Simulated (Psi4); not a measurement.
# DSD-PBEP86/def2-TZVP (density fitting for correlation) run of CH6Si (methylsilane)

Aim: the energy change on altering one bond length of CH6Si (methylsilane) at DSD-PBEP86/def2-TZVP (density fitting for correlation), from 2 runs. 

The calculation is run with Psi4 1.11.

3 further runs of the same task are left out: 3 set aside as unsound or not needed.

**What is known from experiment.**

Methylsilane is a symmetric rotor whose threefold axis runs along the C–Si bond. A compilation of rotational spectroscopy gives the rotational constant B, perpendicular to that axis, as 10968.96 MHz [5]. The compiled C–Si bond length is 1.867 Å [4], and the compiled electric dipole moment of the gas-phase molecule is 0.735 D [1].

The gas-phase heat of formation from the elements is listed as −8.0 kcal/mol, a compiled experimental value [3]. For breaking one Si–H bond to give CH₃SiH₂ and H, a reference work lists an enthalpy of 374.9 kJ/mol at 298 K [6]; this is an older value, and later work puts it higher. Zero-point energy, only partly offset by thermal terms, places this enthalpy roughly 20 kJ/mol below the static bond energy.

Fragmentation on ionization was studied in the gas phase by electron impact with the retarding potential difference method. The compiled appearance energies are 11.45 ± 0.05 eV for CH₄Si⁺, formed with loss of H₂, 11.80 ± 0.05 eV for CH₅Si⁺, formed with loss of H, and 14.05 ± 0.05 eV for CH₃Si⁺, formed with loss of H₂ and H [2]. Among these three channels, loss of H₂ thus opens first, 0.35 eV below loss of a hydrogen atom. These energies are onsets of ion formation, not adiabatic reaction energies.

Sources

[1] a printed reference work, on gas-phase electric dipole moments of small molecules
[2] a printed reference work, on ionization and appearance potentials of silicon compounds
[3] a printed reference work, on calculated and experimental heats of formation of molecules
[4] a printed reference work, on pi bonding and geometry of small molecules
[5] a printed reference work, on rotational energy levels of symmetric rotor molecules
[6] a printed reference work, on bond dissociation energies of polyatomic molecules

This is context; the session makes no direct comparison.

## (1) The structure to begin with

The species is CH6Si (8 atoms), meant as a singlet with charge 0. SMILES: `C[SiH3]`. The shape is that of a PBE0-D4/def2-TZVP optimisation.

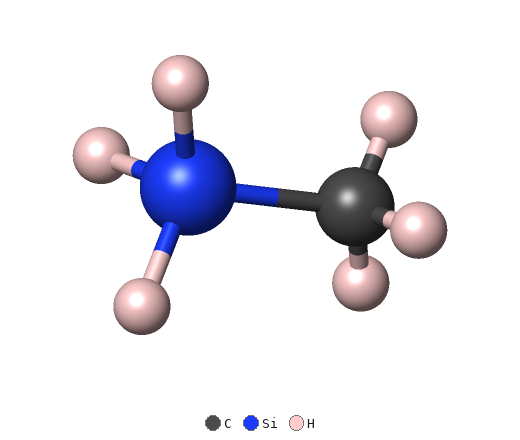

The structure, seen from a chosen angle (carbon dark grey, silicon blue, hydrogen pink).

## (2) A single-point energy at DSD-PBEP86/def2-TZVP (density fitting for correlation)

ch6si.xyz

```xyz
8
CH6Si
C     -0.181500     0.239740    -0.940300
Si     0.162420    -0.214550     0.841500
H     -1.240470     0.112510    -1.175580
H      0.395470    -0.391420    -1.619800
H      0.086600     1.280720    -1.133860
H     -0.624960     0.646220     1.765390
H      1.605560    -0.040010     1.159870
H     -0.203110    -1.633210     1.102780
```

run.py

```python
import psi4

psi4.set_memory(2200000000)
psi4.set_num_threads(1)
psi4.core.set_output_file('run.log', False)

with open('ch6si.xyz') as f:
    atoms = ''.join(f.readlines()[2:])
molecule = psi4.geometry('0 1\n' + atoms + 'symmetry c1\nno_reorient\nno_com')

psi4.set_options({
    'puream': True,
    'e_convergence': 1e-09,
    'd_convergence': 1e-08,
    'scf_type': 'pk',
    'dft_radial_points': 99,
    'dft_spherical_points': 590,
    'num_frozen_docc': 6,
})

e = psi4.energy("dsd-pbep86/def2-TZVP")
print(f'total energy {e:.8f} hartree = {e * 27.211386:.5f} eV')
```

The run is started by

```bash
$ python run.py
```

run.log:

```text
[...]
  Running in c1 symmetry.
[...]
  Nuclear repulsion =   62.848655984179004
[...]
  Multiplicity = 1
[...]
  Nalpha       = 13
  Nbeta        = 13
[...]
    Number of basis functions: 104
[...]
   @RKS iter   1:  -330.57858222002267   -4.75765e-01   4.54920e-03 ADIIS/DIIS
[...]
   @RKS iter   9:  -330.69097291190167   -3.97904e-11   9.78355e-09 DIIS
[...]
    Orbital Energies [Eh]
    ---------------------
    Doubly Occupied:
       1A    -67.827095     2A    -10.840467     3A     -5.818907
       4A     -4.009462     5A     -4.009462     6A     -4.009045
       7A     -0.869877     8A     -0.640000     9A     -0.517208
      10A     -0.517206    11A     -0.423992    12A     -0.423991
      13A     -0.415838
[...]
  @RKS Final Energy:  -330.69097291190167
   => Energetics <=
    Nuclear Repulsion Energy =             62.8486559841790040
    One-Electron Energy =                -580.6545033889042315
    Two-Electron Energy =                 195.2411789684418579
    DFT Exchange-Correlation Energy =      -8.1263044756182641
    Empirical Dispersion Energy =           0.0000000000000000
    VV10 Nonlocal Energy =                  0.0000000000000000
    Total Energy =                       -330.6909729119016106
[...]
 Multipole Moments:
 ------------------------------------------------------------------------------------
     Multipole            Electronic (a.u.)      Nuclear  (a.u.)        Total (a.u.)
 ------------------------------------------------------------------------------------
 L = 1.  Multiply by 2.5417464519 to convert [e a0] to [Debye]
 Dipole X            :         -2.3319700            2.2751736           -0.0567965
 Dipole Y            :          3.0805336           -3.0055149            0.0750187
 Dipole Z            :        -12.0823348           11.7881116           -0.2942233
 Magnitude           :                                                    0.3089029
[...]
```

On the terminal:

```text
total energy -330.85320579 hartree = -9002.97429 eV
```

Wall time 35 s (1 thread of AMD EPYC 7R43 (Zen 3), shared host); peak memory 1 GiB.

## (3) The distorted shape, same level

ch6si.xyz

```xyz
8
CH6Si
C     -0.456629     0.603163    -2.365704
Si     0.162420    -0.214550     0.841500
H     -1.515599     0.475933    -2.600984
H      0.120341    -0.027997    -3.045204
H     -0.188529     1.644143    -2.559264
H     -0.624960     0.646220     1.765390
H      1.605560    -0.040010     1.159870
H     -0.203110    -1.633210     1.102780
```

run.py

```python
import psi4

psi4.set_memory('2200 MB')
psi4.set_num_threads(1)
psi4.set_output_file('psi4.out', False)

with open('ch6si.xyz') as f:
    atoms = ''.join(f.readlines()[2:])
m = psi4.geometry('0 1\n' + atoms + 'symmetry c1')

options = {'basis': 'def2-TZVP', 'puream': True, 'e_convergence': 1e-09, 'd_convergence': 1e-08, 'scf_type': 'pk', 'dft_radial_points': 99, 'dft_spherical_points': 590, 'num_frozen_docc': 6}
psi4.set_options(options)

result, w = psi4.energy('dsd-pbep86', return_wfn=True)
print('E =', round(result, 9))
for k, v in sorted(psi4.core.scalar_variables().items()):
    print(f'{k:45s} {v:18.10f}')
```

The run is started by

```bash
$ python run.py
```

psi4.out:

```text
[...]
  Running in c1 symmetry.
[...]
  Nuclear repulsion =   47.463556440620991
[...]
  Multiplicity = 1
[...]
  Nalpha       = 13
  Nbeta        = 13
[...]
    Number of basis functions: 104
[...]
   @RKS iter   1:  -330.30600030194182   -7.90836e-01   5.47373e-03 DIIS/ADIIS
[...]
   @RKS iter  11:  -330.52634429268403   -2.72848e-12   1.40739e-09 DIIS
[...]
    Orbital Energies [Eh]
    ---------------------
    Doubly Occupied:
       1A    -67.882491     2A    -10.884293     3A     -5.868658
       4A     -4.059582     5A     -4.058191     6A     -4.058191
       7A     -0.831375     8A     -0.659898     9A     -0.499198
      10A     -0.499196    11A     -0.452959    12A     -0.452958
      13A     -0.274226
[...]
  @RKS Final Energy:  -330.52634429268403
   => Energetics <=
    Nuclear Repulsion Energy =             47.4635564406209909
    One-Electron Energy =                -549.2801277975819403
    Two-Electron Energy =                 179.3549478707428193
    DFT Exchange-Correlation Energy =      -8.0647208064659193
    Empirical Dispersion Energy =           0.0000000000000000
    VV10 Nonlocal Energy =                  0.0000000000000000
    Total Energy =                       -330.5263442926840298
[...]
 Multipole Moments:
 ------------------------------------------------------------------------------------
     Multipole            Electronic (a.u.)      Nuclear  (a.u.)        Total (a.u.)
 ------------------------------------------------------------------------------------
 L = 1.  Multiply by 2.5417464519 to convert [e a0] to [Debye]
 Dipole X            :          0.5657967           -0.5378603            0.0279364
 Dipole Y            :         -0.7474210            0.7105228           -0.0368982
 Dipole Z            :          2.9315020           -2.7867843            0.1447177
 Magnitude           :                                                    0.1519379
[...]
```

On the terminal:

```text
E = -330.70187243
CURRENT ENERGY                                   -330.7018724305
CURRENT REFERENCE ENERGY                         -330.5263442927
DD SOLVATION ENERGY                                 0.0000000000
DFT FUNCTIONAL TOTAL ENERGY                      -330.5263442927
DFT TOTAL ENERGY                                 -330.7018724305
DFT VV10 ENERGY                                     0.0000000000
DFT XC ENERGY                                      -8.0647208065
DOUBLE-HYBRID CORRECTION ENERGY                    -0.1755281378
DSD-PBEP86 DOUBLE-HYBRID CORRECTION ENERGY         -0.1755281378
DSD-PBEP86 TOTAL ENERGY                          -330.7018724305
GRID ELECTRONS ALPHA                               13.0000000337
GRID ELECTRONS BETA                                13.0000000337
GRID ELECTRONS TOTAL                               26.0000000675
NUCLEAR REPULSION ENERGY                           47.4635564406
ONE-ELECTRON ENERGY                              -549.2801277976
PCM POLARIZATION ENERGY                             0.0000000000
PE ENERGY                                           0.0000000000
SCF ITERATION ENERGY                             -330.5263442927
SCF ITERATIONS                                     11.0000000000
SCF TOTAL ENERGY                                 -330.5263442927
TWO-ELECTRON ENERGY                               179.3549478707
XC GRID RADIAL POINTS                              99.0000000000
XC GRID SPHERICAL POINTS                          590.0000000000
XC GRID TOTAL POINTS                           449087.0000000000
```

It took 37 s on 1 thread of AMD EPYC 7R43 (Zen 3), shared host; peak memory 0.96 GiB.

## (4) What came out

At DSD-PBEP86/def2-TZVP (density fitting for correlation), 6 core orbitals frozen:

| quantity | value |
| --- | --- |
| first shape: total energy | -330.85321 Eh |
| first shape: HOMO energy (SCF part's orbitals) | -11.32 eV |
| first shape: LUMO energy (SCF part's orbitals) | 2.24 eV |
| first shape: HOMO–LUMO gap (SCF part's orbitals) | 13.56 eV |
| distorted shape: total energy | -330.70187 Eh |
| distorted shape: HOMO energy (SCF part's orbitals) | -7.46 eV |
| distorted shape: LUMO energy (SCF part's orbitals) | -1.17 eV |
| distorted shape: HOMO–LUMO gap (SCF part's orbitals) | 6.30 eV |
| energy change with the C1–Si2 bond stretched from 1.871 to 3.367 Å | 4.118 eV |

**Reading.** With the C1–Si2 bond stretched from 1.871 to 3.367 Å the energy rises by 4.12 eV (397 kJ/mol). The first shape isn't relaxed at this level, so the change isn't measured from a minimum. A restricted reference can't describe the breaking bond well at this length.
